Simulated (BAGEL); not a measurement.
# doublet H2Se+: levels of theory compared

We compute a comparison of 6 runs (ROHF/6-31G*, UHF/6-31G*, ROHF/def2-TZVPPD, CASPT2(7,6)/6-31G*, MRCI(7,6)/6-31G*, CASPT2(7,6)/def2-TZVPPD) of doublet H2Se+. 

Program for the calculation: BAGEL 1.2.2.

9 further runs of the same task are left out: 9 set aside as unsound or not needed.

**Experimental background.**

All values here are for gaseous H₂Se and are taken from reference works.

Infrared spectroscopy gives the three fundamentals of the ground state, X ¹A₁: the symmetric stretch ν₁ at 2344.5 cm⁻¹, the bend ν₂ at 1034.2 cm⁻¹ and the antisymmetric stretch ν₃ at 2357.8 cm⁻¹ [1]. The two stretches are thus only 13.3 cm⁻¹ apart. These are observed transitions, not harmonic wavenumbers. Anharmonicity places the stretches roughly 90 cm⁻¹, and the bend roughly 20 cm⁻¹, below the harmonic values that a static calculation yields.

Infrared and microwave spectroscopy together give the ground-state rotational constants A₀ = 8.1703 cm⁻¹, B₀ = 7.7272 cm⁻¹ and C₀ = 3.9013 cm⁻¹ [1]. They are averaged over the zero-point vibration, which makes C₀ slightly smaller than the constant of the equilibrium geometry. The same techniques give a ground-state H–Se–H angle of 91° [1].

Other compiled structural data agree closely with this angle, at 91.0° [3] and 90.6° [5]. The Se–H bond length is listed as 1.46 Å [3] and as 1.47 Å [4]; the longer figure is an old one, and the usual length is 1.46 Å. The compiled angles and lengths describe the geometry well enough for a general check, but they are not a fine test of a calculated structure.

Ultraviolet absorption shows a diffuse A–X band with its maximum at 1970 Å [1], or about 6.3 eV. This is the position of greatest absorption, not the origin of the electronic transition. Rydberg series in the ultraviolet converge to a first ionisation potential of 9.881 eV [1]. Another compiled value for the first ionisation energy is 9.892 ± 0.005 eV [2], higher by 0.011 eV, or about twice the quoted uncertainty.

For the electric dipole moment, a compiled value of 0.4 D [3] is old and coarse. It is well below the usual value of about 0.63 D and is a poor reference for a calculated moment.

Sources

[1] a printed reference work, on molecular constants of electronic states of triatomic hydrides
[2] a printed reference work, on ionisation energies of gas-phase atoms and small molecules
[3] a printed reference work, on dipole moments and bond data of small molecules
[4] a printed reference work, on XH stretching frequencies of simple hydrides
[5] a printed reference work, on bond lengths and angles of gas-phase molecules

This is context; the session makes no direct comparison.

### Step 1. The structure to begin with

The species is H2Se+ (3 atoms), meant as a doublet with charge +1. As SMILES of the parent species, `[SeH2]`. Geometry: relaxed at PBE0-D4/def2-TZVP. That shape belongs to the parent species and isn't relaxed for this state.

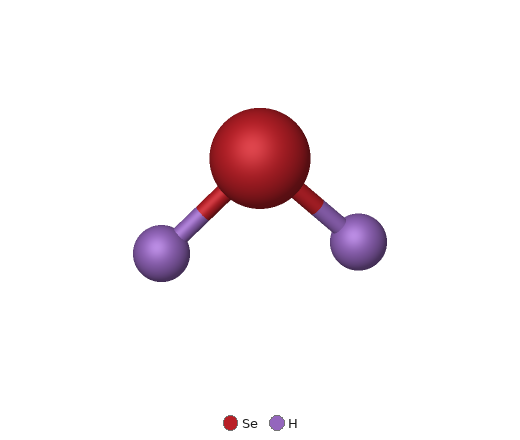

The structure, seen from a chosen angle (selenium red, hydrogen purple).

### Step 2. A single-point energy at ROHF/6-31G(d) (density fitting with cc-pvqz-jkfit, spherical functions) (run 1)

job.json

```json
{ "bagel": [

{
  "title": "molecule",
  "basis": "6-31gs.json",
  "df_basis": "cc-pvqz-jkfit",
  "angstrom": "true",
  "geometry": [
    { "atom": "Se", "xyz": [    0.560660,   -0.274700,    0.280190 ] },
    { "atom": "H", "xyz": [    0.045430,    1.091880,    0.143880 ] },
    { "atom": "H", "xyz": [   -0.606090,   -0.817190,   -0.424060 ] }
  ]
},
{ "title": "rohf", "charge": 1, "nopen": 1 },
{ "title": "print", "file": "orbitals.molden", "orbitals": "true" }

]}
```

The basis set 6-31G* is read from a file made from the Basis Set Exchange's data (not shown).

The run is started by

```
$ BAGEL_NUM_THREADS=1 BAGEL job.json > job.out
```

The log of the run:

```text
* using 1 threads per process

  ===============================================================
  ===============================================================

  *** Geometry ***

  { "atom" : "Se", "xyz" : [      1.059494,     -0.519108,      0.529482 ] },
  { "atom" : "H", "xyz" : [      0.085850,      2.063354,      0.271894 ] },
  { "atom" : "H", "xyz" : [     -1.145344,     -1.544265,     -0.801357 ] },

  Number of auxiliary basis functions:      320

  Since a DF basis is specified, we compute 2- and 3-index integrals:
    o Being stored without compression. Storage requirement is 0.003 GB

  Number of basis functions:       36
  Number of electrons      :       36

    * METHOD: MOLECULE                             0.08

  *** Open-shell HF ***

  === Nuclear Repulsion ===
    24.7844452109

      * DIIS with orbital gradients will be used.

  === ROHF iteration (6-31gs.json) ===
      0      -2400.32726430          0.02410299           0.02
      1      -2400.36307299          0.00784332           0.02
      2      -2400.36474210          0.00305936           0.02
      3      -2400.36493164          0.00085850           0.02
      4      -2400.36497224          0.00010339           0.02
      5      -2400.36497215          0.00001646           0.02
      6      -2400.36497205          0.00000217           0.02
      7      -2400.36497204          0.00000053           0.02
      8      -2400.36497205          0.00000010           0.02
      9      -2400.36497205          0.00000002           0.02
     10      -2400.36497205          0.00000000           0.02
    * SCF iteration converged.

    * S^2 (ROHF) is 0.7500

    * Permanent dipole moment:
           (    0.488829,    -0.239503,     0.244290) a.u.

    * METHOD: ROHF                                 0.31

    * METHOD: PRINT                                0.00

  ===============================================================
```

It took 0.52 s on 1 thread of Arm Neoverse V1, shared host.

### Step 3. A single-point energy at UHF/6-31G(d) (density fitting with cc-pvqz-jkfit, spherical functions) (run 2)

job.json: that of step 2 with these lines changed.

```diff
@@ -6,3 +6,3 @@
   "df_basis": "cc-pvqz-jkfit",
-  "angstrom": "true",
+  "angstrom": true,
   "geometry": [
@@ -13,4 +13,12 @@
 },
-{ "title": "rohf", "charge": 1, "nopen": 1 },
-{ "title": "print", "file": "orbitals.molden", "orbitals": "true" }
+{
+  "title": "uhf",
+  "charge": 1,
+  "nopen": 1
+},
+{
+  "title": "print",
+  "file": "orbitals.molden",
+  "orbitals": true
+}
```

The basis set 6-31G* is read from a file made from the Basis Set Exchange's data (not shown).

The run is started by

```
$ BAGEL_NUM_THREADS=1 BAGEL job.json > job.out
```

The log of the run:

```text
* using 1 threads per process

  ===============================================================
  ===============================================================

  *** Geometry ***

  { "atom" : "Se", "xyz" : [      1.059494,     -0.519108,      0.529482 ] },
  { "atom" : "H", "xyz" : [      0.085850,      2.063354,      0.271894 ] },
  { "atom" : "H", "xyz" : [     -1.145344,     -1.544265,     -0.801357 ] },

  Number of auxiliary basis functions:      320

  Since a DF basis is specified, we compute 2- and 3-index integrals:
    o Being stored without compression. Storage requirement is 0.003 GB

  Number of basis functions:       36
  Number of electrons      :       36

    * METHOD: MOLECULE                             0.08

  *** Open-shell HF ***

  === Nuclear Repulsion ===
    24.7844452109

      * DIIS with orbital gradients will be used.

  === UHF iteration (6-31gs.json) ===
      0      -2400.32726430          0.02410299           0.02
      1      -2400.36663243          0.00783680           0.02
      2      -2400.36901714          0.00304279           0.02
      3      -2400.36935390          0.00087763           0.02
      4      -2400.36947137          0.00010100           0.02
      5      -2400.36948758          0.00001647           0.02
      6      -2400.36949276          0.00000648           0.02
      7      -2400.36949522          0.00000446           0.02
      8      -2400.36949687          0.00000209           0.02
      9      -2400.36949715          0.00000055           0.02
     10      -2400.36949716          0.00000013           0.02
     11      -2400.36949716          0.00000002           0.02
     12      -2400.36949716          0.00000001           0.02
     13      -2400.36949716          0.00000000           0.02
    * SCF iteration converged.

    * S^2 (UHF) is 0.7619

    * Permanent dipole moment:
           (    0.485978,    -0.238106,     0.242865) a.u.

    * METHOD: UHF                                  0.37

    * METHOD: PRINT                                0.00

  ===============================================================
```

It took 0.58 s on 1 thread of Arm Neoverse V1, shared host.

Run 3 isn't shown in full; the table further down has it.

### Step 4. The energy at CASPT2(7,6)/6-31G(d) (density fitting with cc-pvqz-jkfit, spherical functions) (run 4)

job.json: that of step 3 with these lines changed.

```diff
@@ -14,5 +14,14 @@
 {
-  "title": "uhf",
+  "title": "hf",
+  "charge": 2
+},
+{
+  "title": "casscf",
+  "nstate": 1,
+  "nact": 6,
+  "nclosed": 14,
   "charge": 1,
-  "nopen": 1
+  "nspin": 1,
+  "maxiter": 200,
+  "natocc": true
 },
@@ -22,2 +31,11 @@
   "orbitals": true
+},
+{
+  "title": "smith",
+  "method": "caspt2",
+  "ms": true,
+  "xms": true,
+  "sssr": true,
+  "shift": 0.0,
+  "ncore": 9
 }
```

The basis set 6-31G* is read from a file made from the Basis Set Exchange's data (not shown).

The run is started by

```
$ BAGEL_NUM_THREADS=1 BAGEL job.json > job.out
```

The log of the run:

```text
* using 1 threads per process

  ===============================================================
  ===============================================================

  *** Geometry ***

  { "atom" : "Se", "xyz" : [      1.059494,     -0.519108,      0.529482 ] },
  { "atom" : "H", "xyz" : [      0.085850,      2.063354,      0.271894 ] },
  { "atom" : "H", "xyz" : [     -1.145344,     -1.544265,     -0.801357 ] },

  Number of auxiliary basis functions:      320

  Since a DF basis is specified, we compute 2- and 3-index integrals:
    o Being stored without compression. Storage requirement is 0.003 GB

  Number of basis functions:       36
  Number of electrons      :       36

    * METHOD: MOLECULE                             0.08

  *** RHF ***

  === Nuclear Repulsion ===
    24.7844452109

      * DIIS with orbital gradients will be used.

  === RHF iteration (6-31gs.json) ===
      0      -2399.56726650          0.01798116           0.01
      1      -2399.65328494          0.00696597           0.01
      2      -2399.65603332          0.00170404           0.01
[... 6 lines of this table left out ...]
      9      -2399.65634204          0.00000000           0.01
    * SCF iteration converged.

    * Permanent dipole moment:
           (    0.712051,    -0.348873,     0.355843) a.u.

    * METHOD: HF                                   0.20

  ---------------------------
      CASSCF calculation
  ---------------------------

    * nstate   :      1
    * nclosed  :     14
    * nact     :      6
    * nvirt    :     16
  === CASSCF iteration (6-31gs.json) ===

    * Using the second-order algorithm

      0  0     -2400.37226550     1.95e-02      0.01

      1  0     -2400.40272681     2.06e-03      0.05
[... 25 lines of this table left out ...]
     14  0     -2400.40455276     9.04e-09      0.05

    * Second-order optimization converged. *

     guess   0:   closed 111...               open ...1..

  === FCI iteration ===

      0  0     -2400.36415920     1.27e-02      0.00
      1  0     -2400.40323427     2.74e-03      0.00
      2  0     -2400.40449909     4.93e-04      0.00
[... 9 lines of this table left out ...]
     12  0 *   -2400.40455276     8.87e-11      0.00

     * ci vector, state   0, <S^2> = 0.7500
       222a..     0.9823253152
       22.a2.     0.0816971867
       2.2a2.     0.0574451432
       2ababa     0.0558565332
       2baaba     0.0555838874
       2.2a.2     0.0554721390
       2baaab     0.0547705216
       2abaab     0.0535409334
       22.a.2     0.0517740309

    * METHOD: CASSCF                               0.80

    * METHOD: PRINT                                0.00

  === SMITH program ===

    * freezing 9 orbitals

    * Approximate memory requirement for SMITH calulation per MPI process:
      o Storage requirement for T-amplitude, lambda, and residual is 0.00 GB
      o Storage requirement for MO integrals is 0.00 GB
    * Calculating and saving rdm4f

    * Zeroth order energy : state  0       -6.1911474835

    * CASPT2 iteration is performed using redundant basis

      ---- iteration ----

        0    -0.21183507     0.00678050      0.02
        1    -0.21236262     0.00062471      0.02
        2    -0.21237338     0.00005527      0.02
        3    -0.21237342     0.00000474      0.02
        4    -0.21237342     0.00000066      0.02

      -------------------

    * CASPT2 energy : state  0    -2400.6169261806
        reference weight              0.9578338328

    * METHOD: SMITH                                0.18

  ===============================================================
```

It took 1.4 s on 1 thread of Arm Neoverse V1, shared host.

Run 5 isn't shown in full; the table further down has it.

### Step 5. The energy at CASPT2(7,6)/def2-TZVPPD (density fitting with cc-pvqz-jkfit) (run 6)

input.json

```json
{ "bagel": [

{
  "title": "molecule",
  "basis": "def2-tzvppd.json",
  "df_basis": "cc-pvqz-jkfit",
  "angstrom": true,
  "geometry": [
    { "atom": "Se", "xyz": [    0.560660,   -0.274700,    0.280190 ] },
    { "atom": "H", "xyz": [    0.045430,    1.091880,    0.143880 ] },
    { "atom": "H", "xyz": [   -0.606090,   -0.817190,   -0.424060 ] }
  ]
},
{ "title": "hf", "charge": 2 },
{ "title": "casscf", "nstate": 1, "nact": 6, "nclosed": 14, "charge": 1, "nspin": 1, "maxiter": 200, "natocc": true },
{ "title": "print", "file": "orbitals.molden", "orbitals": true },
{ "title": "smith", "method": "caspt2", "ms": true, "xms": true, "sssr": true, "shift": 0.0, "ncore": 9 }

]}
```

The basis set def2-TZVPPD is read from a file made from the Basis Set Exchange's data (not shown).

The run is started by

```
$ BAGEL_NUM_THREADS=1 BAGEL input.json > input.out
```

The log of the run:

```text
* using 1 threads per process

  ===============================================================
  ===============================================================

  *** Geometry ***

  { "atom" : "Se", "xyz" : [      1.059494,     -0.519108,      0.529482 ] },
  { "atom" : "H", "xyz" : [      0.085850,      2.063354,      0.271894 ] },
  { "atom" : "H", "xyz" : [     -1.145344,     -1.544265,     -0.801357 ] },

  Number of auxiliary basis functions:      320

  Since a DF basis is specified, we compute 2- and 3-index integrals:
    o Being stored without compression. Storage requirement is 0.021 GB

  Number of basis functions:       91
  Number of electrons      :       36

    * METHOD: MOLECULE                             0.13

  *** RHF ***

  === Nuclear Repulsion ===
    24.7844452109

      * DIIS with orbital gradients will be used.

[... 6 lines left out ...]
    * SCF iteration converged.
[... 1 line left out ...]
    * Permanent dipole moment:
[... 22 lines left out ...]
    * Second-order optimization converged. *
[... 11 lines left out ...]
     * ci vector, state   0, <S^2> = 0.7500
       222a..     0.9822700680
       22.a2.     0.0820082917
       2.2a2.     0.0600223106
       2ababa     0.0559257064
       2baaba     0.0550801429
       2baaab     0.0545531237
       2.2a.2     0.0531793262
       2abaab     0.0527052760
       22.a.2     0.0513231535

    * METHOD: CASSCF                               2.81

    * METHOD: PRINT                                0.02

  === SMITH program ===

    * freezing 9 orbitals

    * Approximate memory requirement for SMITH calulation per MPI process:
      o Storage requirement for T-amplitude, lambda, and residual is 0.01 GB
      o Storage requirement for MO integrals is 0.01 GB
    * Calculating and saving rdm4f

    * Zeroth order energy : state  0       -6.1718051940

    * CASPT2 iteration is performed using redundant basis

      ---- iteration ----

        0    -0.22904673     0.00455512      0.10
        1    -0.22976942     0.00039485      0.10
        2    -0.22978671     0.00005407      0.10
        3    -0.22978683     0.00000453      0.10
        4    -0.22978684     0.00000081      0.10

      -------------------

    * CASPT2 energy : state  0    -2400.9474578887
        reference weight              0.9446380319

    * METHOD: SMITH                                0.74

  ===============================================================
```

Run time: 4.5 s. Hardware: 1 thread of Arm Neoverse V1, shared host.

### Step 6. Overview of the runs

```tsv
run	level	iteration cap	active rule	energy (Eh)	wall time
1	ROHF/6-31G* (density fitting with cc-pvqz-jkfit, spherical functions)	–	–	-2400.364972	0.52 s
2	UHF/6-31G* (density fitting with cc-pvqz-jkfit, spherical functions)	–	–	-2400.369497	0.58 s
3	ROHF/def2-TZVPPD (density fitting with cc-pvqz-jkfit)	–	–	-2400.678269	1.2 s
4	CASPT2(7,6)/6-31G* (density fitting with cc-pvqz-jkfit, spherical functions)	200	valence	-2400.616926	1.4 s
5	MRCI(7,6)/6-31G* (density fitting with cc-pvqz-jkfit, spherical functions)	200	valence	-2400.606645	14 s
6	CASPT2(7,6)/def2-TZVPPD (density fitting with cc-pvqz-jkfit)	200	valence	-2400.947458	4.5 s
```

### Step 7. Outcome

```
           quantity           value
run 6: total energy  -2400.94746 Eh
```

Below the UHF energy at the same shape and in the same basis (6-31G*): CASPT2(7,6) -247.4 mEh; MRCI(7,6) -237.1 mEh. All runs together took 23 s, the longest 14 s.
